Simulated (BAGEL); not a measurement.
# NEVPT2(10,8)/6-31G(d) (density fitting with cc-pvqz-jkfit, spherical functions) run of As2 (SMILES [As]#[As])

Aim: the energy change on altering one bond length of As2 at NEVPT2(10,8)/6-31G* (density fitting with cc-pvqz-jkfit, spherical functions), from 2 runs. 

The calculation is run with BAGEL 1.2.2.

4 further runs of the same task are left out: 4 set aside as unsound or not needed.

**Experimental background.**

The values describe the free arsenic dimer and come from reference works. For the ground state, X ¹Σg⁺, the compiled equilibrium bond length is 2.103 Å [1] and the compiled harmonic frequency ωe is 429.6 cm⁻¹ [1]. Both refer to the minimum of the potential curve, so a computed bond length and harmonic frequency can be set directly beside them.

The dissociation energy is given as 3.96 eV [1], 91 kcal/mol [3] and 91.6 kcal/mol [4], the last being an old compiled value. The three agree to within 1 kcal/mol, but reference works often draw on the same measurements, so this need not be independent confirmation. The energy is that of breaking the whole triple bond, and the separated atoms have to be computed in their spin-polarised quartet ground state.

The first ionisation potential is compiled as 9.69 eV [2]. It is a difference in total energy between cation and molecule, not an orbital energy.

The enthalpy of formation of the gas from the elements is listed as 53.30 kcal/mol at 0 K [5] and 53.1 kcal/mol at 298.15 K [5]. These are old values and later evaluations are lower, so neither is a sound benchmark. The comparison would also test the description of solid arsenic, the reference state, as much as that of the molecule.

Sources

[1] a printed reference work, on molecular orbitals and spectroscopic parameters of dimers
[2] a printed reference work, on ionic radii, ionisation potentials and electron affinities
[3] a printed reference work, on polar covalent bond energies of small molecules
[4] a printed reference work, on covalent bond energies and electronegativity of elements
[5] a printed reference work, on standard thermochemical data for arsenic and barium compounds

This is context; the session makes no direct comparison.

## Step 1: The system as given

As2: 2 atoms, total charge 0, spin state singlet. As SMILES, `[As]#[As]`. The coordinates come from a PBE0-D4/def2-TZVP relaxation.

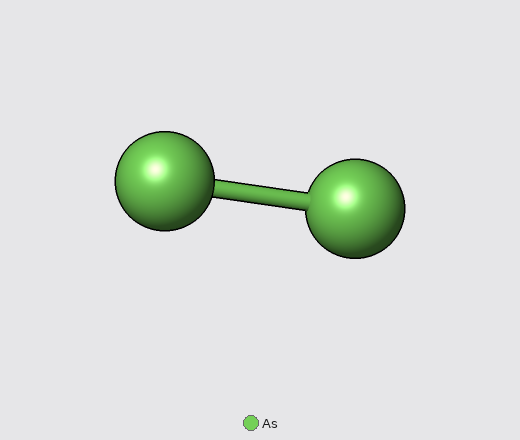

The structure, seen from a chosen angle (arsenic green).

## Step 2: A single-point energy at NEVPT2(10,8)/6-31G(d) (density fitting with cc-pvqz-jkfit, spherical functions)

File input.json:

```json
{ "bagel" : [

{
  "title" : "molecule",
  "basis" : "6-31gs.json",
  "df_basis" : "cc-pvqz-jkfit",
  "angstrom" : "true",
  "geometry" : [
    { "atom" : "As", "xyz" : [    0.000000,    0.000000,    0.002480 ] },
    { "atom" : "As", "xyz" : [    0.000000,    0.000000,    2.091490 ] }
  ]
},
{
  "title" : "hf"
},
{
  "title" : "nevpt2",
  "nstate" : 1,
  "nact" : 8,
  "nclosed" : 28,
  "maxiter" : 200,
  "natocc" : "true",
  "ncore" : 18
},
{
  "title" : "print",
  "file" : "orbitals.molden",
  "orbitals" : "true"
}

]}
```

The basis set 6-31G* is read from a file made from the Basis Set Exchange's data (not shown).

Launch:

```bash
$ BAGEL_NUM_THREADS=1 BAGEL input.json > input.out
```

Log:

```text
* using 1 threads per process

  ===============================================================
  ===============================================================

  *** Geometry ***

  { "atom" : "As", "xyz" : [      0.000000,      0.000000,      0.004687 ] },
  { "atom" : "As", "xyz" : [      0.000000,      0.000000,      3.952343 ] },

  Number of auxiliary basis functions:      436

  Since a DF basis is specified, we compute 2- and 3-index integrals:
    o Being stored without compression. Storage requirement is 0.014 GB

  Number of basis functions:       64
  Number of electrons      :       66

    * METHOD: MOLECULE                             0.20

  *** RHF ***

  === Nuclear Repulsion ===
   275.8598486458

      * DIIS with orbital gradients will be used.

  === RHF iteration (6-31gs.json) ===
      0      -4467.80101124          0.00558672           0.04
      1      -4467.81441696          0.00312698           0.04
      2      -4467.81651067          0.00050086           0.04
      3      -4467.81680958          0.00009017           0.04
      4      -4467.81681587          0.00000969           0.04
      5      -4467.81681594          0.00000162           0.04
      6      -4467.81681594          0.00000043           0.04
      7      -4467.81681594          0.00000008           0.04
      8      -4467.81681594          0.00000001           0.04
      9      -4467.81681594          0.00000000           0.04
    * SCF iteration converged.

    * Permanent dipole moment:
           (    0.000000,     0.000000,    -0.000000) a.u.

    * METHOD: HF                                   0.53

    * freezing 18 orbitals
  ---------------------------
      CASSCF calculation
  ---------------------------

    * nstate   :      1
    * nclosed  :     28
    * nact     :      8
    * nvirt    :     28
  === CASSCF iteration (6-31gs.json) ===

    * Using the second-order algorithm

      0  0     -4467.87715872     2.88e-03      0.04

      1  0     -4467.90723045     7.05e-04      0.24

      2  0     -4467.90992368     7.98e-05      0.23

      3  0     -4467.90994562     1.57e-05      0.25

      4  0     -4467.90994634     3.63e-06      0.25

      5  0     -4467.90994638     8.44e-07      0.25

      6  0     -4467.90994638     1.94e-07      0.25

      7  0     -4467.90994638     4.45e-08      0.25

      8  0     -4467.90994638     1.02e-08      0.23

      9  0     -4467.90994638     2.31e-09      0.22

    * Second-order optimization converged. *

     guess   0:   closed 11111...             open ........

  === FCI iteration ===

      0  0     -4467.81483572     5.34e-03      0.00
      1  0     -4467.89310573     2.40e-03      0.00
      2  0     -4467.90810324     7.64e-04      0.00
      3  0     -4467.90979293     2.37e-04      0.00
      4  0     -4467.90992751     9.05e-05      0.00
      5  0     -4467.90994448     3.01e-05      0.00
      6  0     -4467.90994620     9.26e-06      0.00
      7  0     -4467.90994637     2.34e-06      0.00
      8  0     -4467.90994638     5.18e-07      0.00
      9  0     -4467.90994638     1.52e-07      0.00
     10  0     -4467.90994638     5.36e-08      0.00
     11  0     -4467.90994638     1.78e-08      0.00
     12  0     -4467.90994638     4.70e-09      0.00
     13  0     -4467.90994638     1.15e-09      0.00
     14  0     -4467.90994638     2.49e-10      0.00
     15  0     -4467.90994638     1.13e-10      0.00
     16  0 *   -4467.90994638     3.73e-11      0.00

     * ci vector, state   0, <S^2> = -0.0000
       22222...    -0.9389075881
       2222.2..     0.1632321558
       222.2.2.     0.1632321558
       222abab.    -0.0933163614
       222baba.    -0.0933163614
       22.22..2     0.0566232134
       222baab.    -0.0545449501
       222abba.    -0.0545449501
       222..22.    -0.0524268169
       22ab2.ab    -0.0516503343
       22ba2.ba    -0.0516503343
       22b2ab.a     0.0516503343
       22a2ba.b     0.0516503343
       2.2222..     0.0507014395
       2.222.2.     0.0507014395

  === DF-NEVPT2 calculation ===

    * 3-index integral transformation done
    * assembly done

      NEVPT2 correlation energy:   -0.4251547450      0.07

          (+0)     -0.2905392816
          (+0)'    -0.0067271104
          (+1)     -0.0027528638
          (+1)'    -0.0007326957
          (+2)     -0.0002703821
          (-1)     -0.0112898180
          (-1)'    -0.0617311954
          (-2)     -0.0511113979

      NEVPT2 total energy:       -4468.3351011233

    * METHOD: NEVPT2                               9.80

    * METHOD: PRINT                                0.01

  ===============================================================
```

Wall time 11 s (1 thread of Arm Neoverse V1, shared host); peak memory 0.53 GiB.

## Step 3: The distorted shape at the same level

File job.json:

```json
{ "bagel": [

{
  "title": "molecule",
  "basis": "6-31gs.json",
  "df_basis": "cc-pvqz-jkfit",
  "angstrom": "true",
  "geometry": [
    { "atom": "As", "xyz": [    0.000000,    0.000000,   -0.624210 ] },
    { "atom": "As", "xyz": [    0.000000,    0.000000,    2.091490 ] }
  ]
},
{
  "title": "hf"
},
{
  "title": "nevpt2",
  "nstate": 1,
  "nact": 8,
  "nclosed": 28,
  "nspin": 0,
  "maxiter": 200,
  "natocc": "true",
  "ncore": 18
},
{
  "title": "print",
  "file": "orbitals.molden",
  "orbitals": "true"
}

]}
```

The basis set 6-31G* is read from a file made from the Basis Set Exchange's data (not shown).

Launch:

```bash
$ BAGEL_NUM_THREADS=1 BAGEL job.json > job.out
```

Log:

```text
* using 1 threads per process

  ===============================================================
  ===============================================================

  *** Geometry ***

  { "atom" : "As", "xyz" : [      0.000000,      0.000000,     -1.179586 ] },
  { "atom" : "As", "xyz" : [      0.000000,      0.000000,      3.952343 ] },

  Number of auxiliary basis functions:      436

  Since a DF basis is specified, we compute 2- and 3-index integrals:
    o Being stored without compression. Storage requirement is 0.014 GB

  Number of basis functions:       64
  Number of electrons      :       66

    * METHOD: MOLECULE                             0.22

  *** RHF ***

  === Nuclear Repulsion ===
   212.2008993702

      * DIIS with orbital gradients will be used.

  === RHF iteration (6-31gs.json) ===
      0      -4467.67708743          0.00470070           0.06
      1      -4467.68603789          0.00257276           0.06
      2      -4467.68747901          0.00043870           0.06
[... 6 lines of this table left out ...]
      9      -4467.68774660          0.00000000           0.06
    * SCF iteration converged.

    * Permanent dipole moment:
           (   -0.000000,     0.000000,    -0.000000) a.u.

    * METHOD: HF                                   0.72

[... 19 lines left out ...]
    * Second-order optimization converged. *
[... 66 lines left out ...]
     * ci vector, state   0, <S^2> = 0.0000
       22222...     0.7833082240
       222.2.2.    -0.3031951396
       2222.2..    -0.3031951396
       222abba.    -0.1598038980
       222baab.    -0.1598038980
       222..22.     0.1597888123
       222abab.    -0.1269105889
       222baba.    -0.1269105889
       22.22..2    -0.1124143148
       22b2ab.a    -0.0769474765
       22a2ba.b    -0.0769474765
       22ba2.ba    -0.0769474765
       22ab2.ab    -0.0769474765
       22.2.2.2     0.0669905004
       22..2.22     0.0669905004
       22ab2.ba    -0.0629156092
       22ba2.ab    -0.0629156092
       22b2aa.b    -0.0629156092
       22a2bb.a    -0.0629156092
       22...222    -0.0583751307

  === DF-NEVPT2 calculation ===

    * 3-index integral transformation done
    * assembly done

      NEVPT2 correlation energy:   -0.4231364981      0.08

          (+0)     -0.2922327663
          (+0)'    -0.0053203428
          (+1)     -0.0008347476
          (+1)'    -0.0004702197
          (+2)     -0.0001567717
          (-1)     -0.0104625964
          (-1)'    -0.0680209291
          (-2)     -0.0456381244

      NEVPT2 total energy:       -4468.2792085013

    * METHOD: NEVPT2                              14.98

    * METHOD: PRINT                                0.01

  ===============================================================
```

Wall time 16 s (1 thread of Arm Neoverse V1, shared host); peak memory 0.5 GiB.

## Step 4: Outcome

Level: NEVPT2(10,8)/6-31G* (density fitting with cc-pvqz-jkfit, spherical functions), 18 core orbitals frozen.

| quantity | value |
| --- | --- |
| first shape: total energy | -4468.33510 Eh |
| distorted shape: total energy | -4468.27921 Eh |
| energy change with the As1–As2 bond stretched from 2.089 to 2.716 Å | 1.521 eV |

With the As1–As2 bond stretched from 2.089 to 2.716 Å the energy rises by 1.52 eV (147 kJ/mol). The first shape isn't relaxed at this level, so the change isn't measured from a minimum.
